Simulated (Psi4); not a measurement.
# SiCl2 (SMILES Cl[Si]Cl) at 6 levels

We compute a comparison of 6 runs (HF/STO-3G, PBE0/6-31G, B3LYP/6-31G*, TPSS/6-311+G**, FNO-CISD/6-311G) of SiCl2. 

Program for the calculation: Psi4 1.11.

4 further runs of the same task are left out: 1 that didn't finish, 3 set aside as unsound or not needed.

**Experimental background.**

Dichlorosilylene is a bent triatomic molecule with a singlet ground state, ¹A₁. The properties below are for the gas and are quoted from reference works.

Spectroscopy gives a ground-state Si–Cl bond length r₀ of 2.068 Å and a Cl–Si–Cl angle of 101.5° [4]. The r₀ length includes zero-point motion and should exceed the equilibrium length of a static calculation by a few thousandths of an ångström. The symmetric stretch ν₁ lies at 521.6 cm⁻¹ and the bend ν₂ at 200.6 cm⁻¹ [4].

The origin T₀₀ of the transition from the ground state to the excited ¹B₁ state is at 30013.5 cm⁻¹ [4], about 3.7 eV. In the excited state the bond shortens to 2.032 Å and the angle opens to 123.4° [4]. Because the angle changes by 21.9°, a vertical excitation energy calculated at the ground-state geometry lies above T₀₀; the closer counterpart is the energy difference between the two relaxed states, corrected for their zero-point energies. Laser-induced fluorescence detects the molecule in silicon chloride or chlorine plasmas with excitation at 320 nm [5]. That photon energy is about 0.15 eV above the origin, so the wavelength does not mark the origin itself.

For the standard enthalpy of formation of the gas, one compilation lists −171 ± 3 kJ/mol from mass spectrometry, −167 kJ/mol from tensimetric work and −163 ± 2 kJ/mol from flow, static and equilibrium measurements [1]. Other compiled values are −169 ± 3 kJ/mol at 298 K [3] and −165.64 kJ/mol [2]. These values span 8 kJ/mol, and the stated error ranges of the two extremes do not overlap. They can expose a gross error in a calculated enthalpy but are not a fine test.

Sources

[1] a printed reference work, on structures and heats of formation of silylenes
[2] a printed reference work, on thermochemical and exergy tables of inorganic chemicals
[3] a printed reference work, on enthalpies of formation of free radicals
[4] a printed reference work, on spectroscopy of triatomic heavy carbene analogs
[5] a printed reference work, on laser-induced fluorescence detection of plasma species

The runs below aren't set against these values.

### 1 The structure to begin with

SiCl2: 3 atoms, total charge 0, spin state singlet. As SMILES, `Cl[Si]Cl`. Geometry: relaxed at GFN2-xTB.

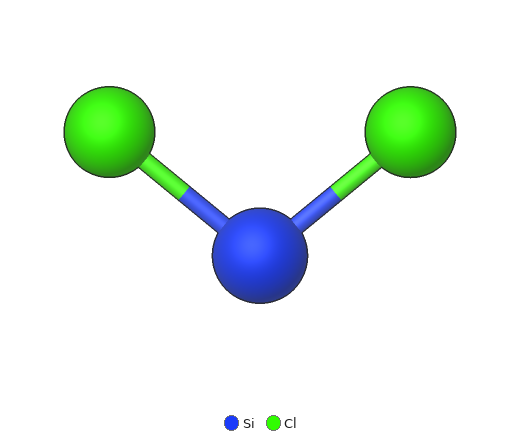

The structure, seen from a chosen angle (silicon blue, chlorine green).

### 2 Energy and forces at HF/STO-3G (run 1)

File run.py:

```python
import psi4

psi4.set_memory('1600 MB')
psi4.set_num_threads(1)
psi4.set_output_file('run.log', False)

m = psi4.geometry("""
0 1
Si     0.00971319    -0.01313360    -1.64281451
Cl     2.98884753    -0.03579141     0.83918958
Cl    -2.99856072     0.04892501     0.80364383
units au
symmetry c1
no_reorient
no_com
""")

psi4.set_options({
    'basis': 'STO-3G',
    'reference': 'rhf',
    'puream': True,
    'e_convergence': 1e-09,
    'd_convergence': 1e-08,
    'scf_type': 'pk',
})

result, w = psi4.gradient("hf", return_wfn=True)
psi4.oeprop(w, "WIBERG_LOWDIN_INDICES", "MAYER_INDICES", "LOWDIN_CHARGES", title="HF")
print('gradient / Eh bohr^-1')
print(result.np.round(6))
print(f'energy = {w.energy():.10f} Eh')
```

Run with:

```bash
python run.py
```

run.log:

```text
[...]
  Running in c1 symmetry.
[...]
  Nuclear repulsion =  171.011978773810768
[...]
  Multiplicity = 1
[...]
  Nalpha       = 24
  Nbeta        = 24
[...]
    Number of basis functions: 27
[...]
   @RHF iter   1: -1194.79443987993955   -1.08349e+00   7.29350e-03 DIIS/ADIIS
[...]
   @RHF iter   9: -1194.84226626379768   -6.82121e-13   2.95063e-09 DIIS
[...]
  @RHF Final Energy: -1194.84226626379768
   => Energetics <=
    Nuclear Repulsion Energy =            171.0119787738107675
    One-Electron Energy =               -1999.4470254077514255
    Two-Electron Energy =                 633.5927803701429184
    Total Energy =                      -1194.8422662637976828
[...]
 Multipole Moments:
 ------------------------------------------------------------------------------------
     Multipole            Electronic (a.u.)      Nuclear  (a.u.)        Total (a.u.)
 ------------------------------------------------------------------------------------
 L = 1.  Multiply by 2.5417464519 to convert [e a0] to [Debye]
 Dipole X            :          0.0363571           -0.0291396            0.0072176
 Dipole Y            :         -0.0487918            0.0394008           -0.0093910
 Dipole Z            :         -6.1029482            4.9287648           -1.1741833
 Magnitude           :                                                    1.1742431
[...]
  -Total Gradient:
     Atom            X                  Y                   Z
    ------   -----------------  -----------------  -----------------
       1       -0.000170524449     0.000322803264     0.040500363561
       2       -0.019189887151     0.000111099892    -0.020392984729
       3        0.019360411610    -0.000433903156    -0.020107378828
[...]
```

On the terminal:

```text
gradient / Eh bohr^-1
[[-0.000171  0.000323  0.0405  ]
 [-0.01919   0.000111 -0.020393]
 [ 0.01936  -0.000434 -0.020107]]
energy = -1194.8422662638 Eh
```

Run time: 2.3 s. Hardware: 1 thread of Intel Xeon Platinum 8223CL at 3.00GHz (Skylake/Cascade Lake), shared host; peak memory 0.18 GiB.

### 3 Energy and gradient at PBE0/6-31G (run 2)

File run.py:

```python
import psi4

psi4.set_memory('1600 MB')
psi4.set_num_threads(1)
psi4.core.set_output_file('cl2si.out', False)

mol = psi4.geometry("""
0 1
Si
Cl 1 2.051959
Cl 1 2.052138 2 101.08566
symmetry c1
""")

options = {'basis': '6-31G', 'reference': 'rks', 'puream': True, 'e_convergence': 1e-09, 'd_convergence': 1e-08, 'scf_type': 'pk', 'dft_radial_points': 99, 'dft_spherical_points': 590}
psi4.set_options(options)

E, wfn = psi4.gradient("pbe0", return_wfn=True)
psi4.oeprop(wfn, "WIBERG_LOWDIN_INDICES", "LOWDIN_CHARGES", "QUADRUPOLE")
print('gradient / Eh bohr^-1')
print(E.np.round(6))
print(f'energy = {wfn.energy():.10f} Eh')
```

Run with:

```bash
python run.py
```

cl2si.out:

```text
[...]
  Running in c1 symmetry.
[...]
  Nuclear repulsion =  171.011993360969996
[...]
  Multiplicity = 1
[...]
  Nalpha       = 24
  Nbeta        = 24
[...]
    Number of basis functions: 39
[...]
   @RKS iter   1: -1209.36396181137229   -5.33341e-02   5.80443e-03 ADIIS/DIIS
[...]
   @RKS iter   9: -1209.39827398511693   -1.59162e-12   1.68957e-09 DIIS
[...]
    Orbital Energies [Eh]
    ---------------------
    Doubly Occupied:
       1A   -101.717921     2A   -101.717898     3A    -66.359890
       4A     -9.554145     5A     -9.554115     6A     -7.286298
       7A     -7.286270     8A     -7.281071     9A     -7.281043
      10A     -7.278756    11A     -7.278722    12A     -5.444208
      13A     -3.776728    14A     -3.776354    15A     -3.772006
      16A     -0.914196    17A     -0.875020    18A     -0.549234
      19A     -0.437792    20A     -0.402663    21A     -0.402439
      22A     -0.365670    23A     -0.349944    24A     -0.294357
[...]
  @RKS Final Energy: -1209.39827398511693
   => Energetics <=
    Nuclear Repulsion Energy =            171.0119933609699956
    One-Electron Energy =               -2011.7746745163487958
    Two-Electron Energy =                 689.5325840159102881
    DFT Exchange-Correlation Energy =     -58.1681768456487163
    Empirical Dispersion Energy =           0.0000000000000000
    VV10 Nonlocal Energy =                  0.0000000000000000
    Total Energy =                      -1209.3982739851171573
[...]
  -Total Gradient:
     Atom            X                  Y                   Z
    ------   -----------------  -----------------  -----------------
       1       -0.054419174096    -0.044866615961    -0.000000000000
       2       -0.002588791654     0.058675022149     0.000000000000
       3        0.057008868183    -0.013807684514    -0.000000000000
[...]
```

On the terminal:

```text
gradient / Eh bohr^-1
[[-0.054419 -0.044867 -0.      ]
 [-0.002589  0.058675  0.      ]
 [ 0.057009 -0.013808 -0.      ]]
energy = -1209.3982739851 Eh
```

Wall time 7.5 s (1 thread of Intel Xeon Platinum 8223CL at 3.00GHz (Skylake/Cascade Lake), shared host); peak memory 0.35 GiB.

Runs 3 to 5 aren't shown in full; the table further down has their settings and results.

### 4 The energy at FNO-CISD/6-311G (sfX2C, density fitting) (run 6)

File job.inp:

```
memory 1.6 GB

molecule m {
  Si
  Cl 1 2.051959
  Cl 1 2.052138 2 101.08566
  no_reorient
  no_com
}

set globals {
  scf_type df
  freeze_core true
  relativistic x2c
}

energy('fno-cisd/6-311G')
```

Run with:

```bash
psi4 -i job.inp -o job.out -n 1
```

job.out:

```text
[...]
  Running in cs symmetry.
[...]
  Nuclear repulsion =  171.011993360969996
[...]
  Multiplicity = 1
[...]
  Nalpha       = 24
  Nbeta        = 24
[...]
    Number of basis functions: 63
[...]
    WARNING: The X2C and Dirac Hamiltonians have substatially different eigenvalues!
             This is probably caused by the recontraction of the basis set.
[...]
   @DF-RHF iter   1: -1211.04837911783170   -3.79776e-01   5.65043e-03 DIIS/ADIIS
[...]
   @DF-RHF iter  10: -1211.08007113294730   -4.77485e-12   5.54340e-09 DIIS
[...]
  @DF-RHF Final Energy: -1211.08007113294730
   => Energetics <=
    Nuclear Repulsion Energy =            171.0119933609699956
    One-Electron Energy =               -2015.3038225787090596
    Two-Electron Energy =                 633.2117580847918816
    Total Energy =                      -1211.0800711329472961
[...]
 Multipole Moments:
 ------------------------------------------------------------------------------------
     Multipole            Electronic (a.u.)      Nuclear  (a.u.)        Total (a.u.)
 ------------------------------------------------------------------------------------
 L = 1.  Multiply by 2.5417464519 to convert [e a0] to [Debye]
 Dipole X            :          0.1666532            0.5424309            0.7090841
 Dipole Y            :          0.1367157            0.4464168            0.5831325
 Dipole Z            :          0.0000000            0.0000000            0.0000000
 Magnitude           :                                                    0.9180652
[...]
      * MP2 total energy:                  -1211.223638083193
[...]
      * SCS-MP2 total energy:                -1211.222638965632
[...]
      * MP2 total energy:                    -1211.223638083193
[...]
      * CISD total energy:                   -1211.231158438444
[...]
```

It took 4.2 s on 1 thread of Intel Xeon Platinum 8223CL at 3.00GHz (Skylake/Cascade Lake), shared host; peak memory 0.23 GiB.

### 5 The series

```csv
run,level,integration grid,task,energy (Eh),dipole moment (D),HOMO energy (eV),LUMO energy (eV),wall time
1,HF/STO-3G,–,gradient,-1194.842266,2.98,-8.33,3.82,2.3 s
2,PBE0/6-31G,99 radial × 590 angular,gradient,-1209.398274,1.56,-8.01,-3.38,7.5 s
3,B3LYP/6-31G* (spherical functions),99 radial × 590 angular,energy,-1209.939865,1.02,-7.53,-3.03,5.7 s
4,TPSS/6-311+G**,99 radial × 590 angular,energy,-1210.039609,0.89,-6.85,-3.74,20 s
5,FNO-CISD/6-311G (density fitting),–,energy,-1208.070741,–,-10.62,-0.51,4.8 s
6,"FNO-CISD/6-311G (sfX2C, density fitting)",–,energy,-1211.231158,–,-10.62,-0.49,4.2 s
```

### 6 Results

| quantity | value |
| --- | --- |
| run 6: total energy | -1211.23116 Eh |
| run 6: HOMO energy (Hartree–Fock orbitals) | -10.62 eV |
| run 6: LUMO energy (Hartree–Fock orbitals) | -0.49 eV |
| run 6: HOMO–LUMO gap (Hartree–Fock orbitals) | 10.13 eV |
| run 6: correlation energy (15 core orbitals frozen) | -151.1 mEh |

What this shows: Over runs 1, 2, 3, 4 the dipole moment (its size) runs from 0.89 D (TPSS/6-311+G**) to 2.98 D (HF/STO-3G). The two ends differ in method and basis. Over runs 1, 2, 3, 4 the HOMO–LUMO gap runs from 3.11 eV (TPSS/6-311+G**) to 12.15 eV (HF/STO-3G). Totals of different functionals can't be ranked against each other. Some runs of one species differ in core potentials or relativity; totals across that change don't compare. In run 1 the basis is minimal, so the values are rough. All runs together took 44 s, the longest 20 s.
